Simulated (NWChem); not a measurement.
**B1LYP/6-31G(d)/LANL2DZ (core potential, Cartesian functions) run of InCl (SMILES [Cl][In])**

What is the vertical ionisation energy of InCl at B1LYP/6-31G*/LANL2DZ (core potential, Cartesian functions)? 

The calculation is run with NWChem 7.3.0.

3 further runs of the same task are left out: 1 that didn't finish, 2 set aside as unsound or not needed.

**What is known from experiment.**

These values, all taken from reference works, describe free InCl in the gas phase, not solid indium(I) chloride. In the ¹Σ ground state the bond length is 2.4012 Å [4]. Microwave spectroscopy gives Bₑ = 0.1090580 cm⁻¹ for ¹¹⁵In³⁵Cl in the X ¹Σ⁺ state [3], which corresponds to the same bond length. The harmonic wavenumber ωₑ of that state, from electronic band spectra, is 317.4 cm⁻¹ [3], to be compared with a computed harmonic value. In the excited A ³Π₀⁺ state the bond is shorter and stiffer: band spectra give rₑ = 2.333 Å, Bₑ = 0.1155 cm⁻¹ and ωₑ = 340.3 cm⁻¹ [3].

The dissociation energy D₀ of ¹¹⁵In³⁵Cl is given as 428 kJ/mol [1] and, from thermochemical data with spectroscopic evidence, as 4.44 eV [3], which is the same energy in other units. Another compilation gives 435 kJ/mol for the bond strength [2]. The difference of 7 kJ/mol is smaller than the effect of spin-orbit coupling, which lowers the separated atoms, chiefly indium, more than the molecule. A calculation that omits it overestimates the dissociation energy by roughly 20 kJ/mol (0.2 eV), before any other error.

The first ionisation energy is listed as 9.51 eV, a value that its source marks as less certain [6], while photoelectron spectroscopy gives a vertical value of 9.75 eV [3]. The latter is the one to set beside an energy difference computed at the geometry of the neutral molecule. In the ultraviolet, molecular absorption spectrometry uses a wavelength of 267.2 nm [5].

Microwave spectroscopy gives nuclear quadrupole coupling constants e²Qq of −657 MHz at indium and −13.7 MHz at chlorine [7]. A second compilation lists 657.48 MHz for ¹¹⁵In [8], which matches the microwave result in magnitude but not in sign, and is best read as a magnitude. The chlorine coupling is far weaker than in a free chlorine atom, as expected for a strongly ionic bond.

Sources

[1] a printed reference work, on Group 13 diatomic hydrides and halides
[2] a printed reference work, on melting points, boiling points and bond dissociation energies
[3] a printed reference work, on spectroscopic constants of diatomic indium halides
[4] a printed reference work, on bond properties of heteronuclear diatomic molecules
[5] a printed reference work, on molecular absorption spectrometry of diatomic metal halides
[6] a printed reference work, on gas-phase ionization energies and ion thermochemistry of chlorine compounds
[7] a printed reference work, on nuclear quadrupole coupling in group III compounds
[8] a printed reference work, on nuclear quadrupole resonance data for metal compounds

The runs below aren't set against these values.

### Step 1. The structure to begin with

The species is InCl (2 atoms), meant as a singlet with charge 0. As SMILES, `[Cl][In]`. The shape comes from GFN2-xTB, which is rough for such elements, and wasn't checked as a minimum.

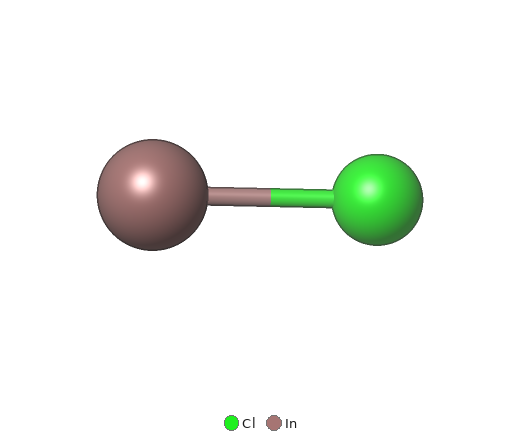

Viewed from a chosen angle; chlorine green, indium brown.

### Step 2. The energy at B1LYP/6-31G(d)/LANL2DZ (core potential, Cartesian functions)

The input, clin.nw:

```
start clin
memory 2200 mb

geometry units angstroms noautosym nocenter
  zmatrix
    Cl
    In 1 2.38566
  end
end

basis "ao basis"
  * library 6-31G* except In
  In library "lanl2dz ecp"
end

ecp
  In library "lanl2dz ecp"
end

dft
  xc becke88 0.75 lyp 1.0 hfexch 0.25
  mult 1
  grid medium
  direct
  iterations 100
  mulliken
end

task dft
```

The run is started by

```sh
$ nwchem clin.nw > clin.out
```

What it wrote:

```text
[...]
          Wavefunction type:  closed shell.
          No. of atoms     :     2
          No. of electrons :    20
[...]
          Charge           :     0
          Spin multiplicity:     1
[...]
          AO basis - number of functions:    27
[...]
              XC Information
              --------------
                     Hartree-Fock (Exact) Exchange  0.250
                    Becke 1988 Exchange Functional  0.750
              Lee-Yang-Parr Correlation Functional  1.000
[...]
 d= 0,ls=0.0,diis     1   -462.0808736265 -4.73D+02  3.77D-02  2.48D-01     0.2
[...]
 d= 0,ls=0.0,diis     7   -462.1138615904 -4.20D-08  3.22D-06  2.85D-09     0.7
         Total DFT energy =     -462.113861590432
      One electron energy =     -661.538088507986
           Coulomb energy =      216.987599166893
    Exchange-Corr. energy =      -28.875981631642
 Nuclear repulsion energy =       11.312609382303
[...]
      Total Density - Mulliken Population Analysis
     ---------------------------------------------
    Atom       Charge   Shell Charges
 -----------   ------   -------------------------------------------------------
    1 Cl  17    17.50   2.00  1.99  5.97  1.44  3.59  0.59  1.96 -0.04
    2 In   3     2.50   0.40  1.56  0.43  0.10
[...]
```

It took 1.2 s on 1 thread of AMD EPYC 9R45 (Zen 5), shared host; peak memory 0.11 GiB.

### Step 3. The doublet cation, same level

The input, run.py:

```python
from ase import Atoms
from ase.calculators.nwchem import NWChem

mol = Atoms(['Cl', 'In'], positions=[
    [0.000000, 0.000000, 0.000000],
    [0.000000, 0.000000, 2.385660],
])

calc = NWChem(
    label='calc',
    theory='dft',
    memory='2200 mb',
    basis={'Cl': '6-31G*', 'In': '"lanl2dz ecp"'},
    charge=1,
    ecp={'In library': '"lanl2dz ecp"'},
    dft={'xc': 'becke88 0.75 lyp 1.0 hfexch 0.25', 'mult': '2', 'grid': 'medium', 'direct': None, 'iterations': '150', 'mulliken': None},
    task='energy',
)
mol.calc = calc

e = mol.get_potential_energy()
print(f"E = {e:.6f} eV")
```

The run is started by

```sh
$ export ASE_NWCHEM_COMMAND="nwchem PREFIX.nwi > PREFIX.nwo"
$ python run.py
```

What it wrote:

```text
E = -12565.443980 eV
```

The calculator wrote calc.nwi:

```
title "calc"

permanent_dir calc

scratch_dir calc

start calc

geometry units angstrom nocenter noautosym noautoz
  Cl 0.0000000000000000e+00 0.0000000000000000e+00 0.0000000000000000e+00
  In 0.0000000000000000e+00 0.0000000000000000e+00 2.3856600000000001e+00
end

charge 1

memory 2200 mb

basis noprint
  Cl library 6-31G*
  In library "lanl2dz ecp"
end

ecp
  In library "lanl2dz ecp"
end
dft
  xc becke88 0.75 lyp 1.0 hfexch 0.25
  mult 2
  grid medium
  direct
  iterations 150
  mulliken
end

task dft energy
```

calc.nwo:

```text
Northwest Computational Chemistry Package (NWChem) 7.3.0
             --------------------------------------------------------

           Job information
           ---------------

    nwchem branch   = 7.3.0
    use scalapack   = T
    input           = calc.nwi
    prefix          = calc.
    data base       = calc/calc.db
    status          = startup
    nproc           =        1

           Memory information
           ------------------

    heap     =     72089600 doubles =      550.0 Mbytes
    stack    =     72089597 doubles =      550.0 Mbytes
    global   =    144179200 doubles =     1100.0 Mbytes (distinct from heap & stack)
    total    =    288358397 doubles =     2200.0 Mbytes
    verify   = yes
    hardfail = no

           Directory information
           ---------------------

  0 permanent = calc
  0 scratch   = calc

[... 27 lines left out ...]
            Nuclear Dipole moment (a.u.)
[... 57 lines left out ...]
          Convergence on gradient requested:  5.00D-04
[... 22 lines left out ...]
          Convergence aids based upon iterative change in
[... 30 lines left out ...]
 1-e energy   =    -626.838280
[... 47 lines left out ...]
         Total DFT energy =     -461.771552860244
[... 2 lines left out ...]
    Exchange-Corr. energy =      -28.610365099883
[... 203 lines left out ...]
                     DFT Final Beta Molecular Orbital Analysis
[... 247 lines left out ...]
     --------------------------
     Expectation value of S2:
     --------------------------
      <S2> =      0.7581 (Exact =     0.7500)

 center of mass
 --------------
 x =   0.00000000 y =   0.00000000 z =   3.45636544

 moments of inertia (a.u.)
 ------------------
         544.889437231884           0.000000000000           0.000000000000
           0.000000000000         544.889437231884           0.000000000000
           0.000000000000           0.000000000000           0.000000000000

     Multipole analysis of the density
     ---------------------------------

     L   x y z        total         alpha         beta         nuclear
     -   - - -        -----         -----         ----         -------
     0   0 0 0      1.000000    -10.000000     -9.000000     20.000000

     1   1 0 0     -0.000000      0.000000     -0.000000      0.000000
[... 8 lines of this table left out ...]
     2   0 0 2      8.987303    -38.497763    -13.487718     60.972784

 Task  times  cpu:        1.2s     wall:        1.2s
 Total times  cpu:        1.2s     wall:        1.2s
```

Run time: 2.1 s. Hardware: 1 thread of AMD EPYC 9R45 (Zen 5), shared host; peak memory 0.11 GiB.

### Step 4. What came out

Level: B1LYP/6-31G*/LANL2DZ (core potential, Cartesian functions).

| quantity | value |
| --- | --- |
| singlet InCl: total energy | -462.11386 Eh |
| singlet InCl: dipole moment | 3.51 D |
| singlet InCl: HOMO energy | -7.01 eV |
| singlet InCl: LUMO energy | -1.74 eV |
| singlet InCl: HOMO–LUMO gap | 5.27 eV |
| doublet cation: total energy | -461.77155 Eh |
| doublet cation: HOMO energy (highest over α and β) | -14.52 eV |
| doublet cation: LUMO energy (lowest over α and β) | -11.52 eV |
| doublet cation: ⟨S²⟩ | 0.758 |
| vertical ionisation energy (to the doublet cation) | 9.315 eV |

What this shows: The vertical ionisation energy comes to 9.31 eV (215 kcal/mol). −ε(HOMO) before ionisation, 7.01 eV, is 2.31 eV below this ionisation energy.
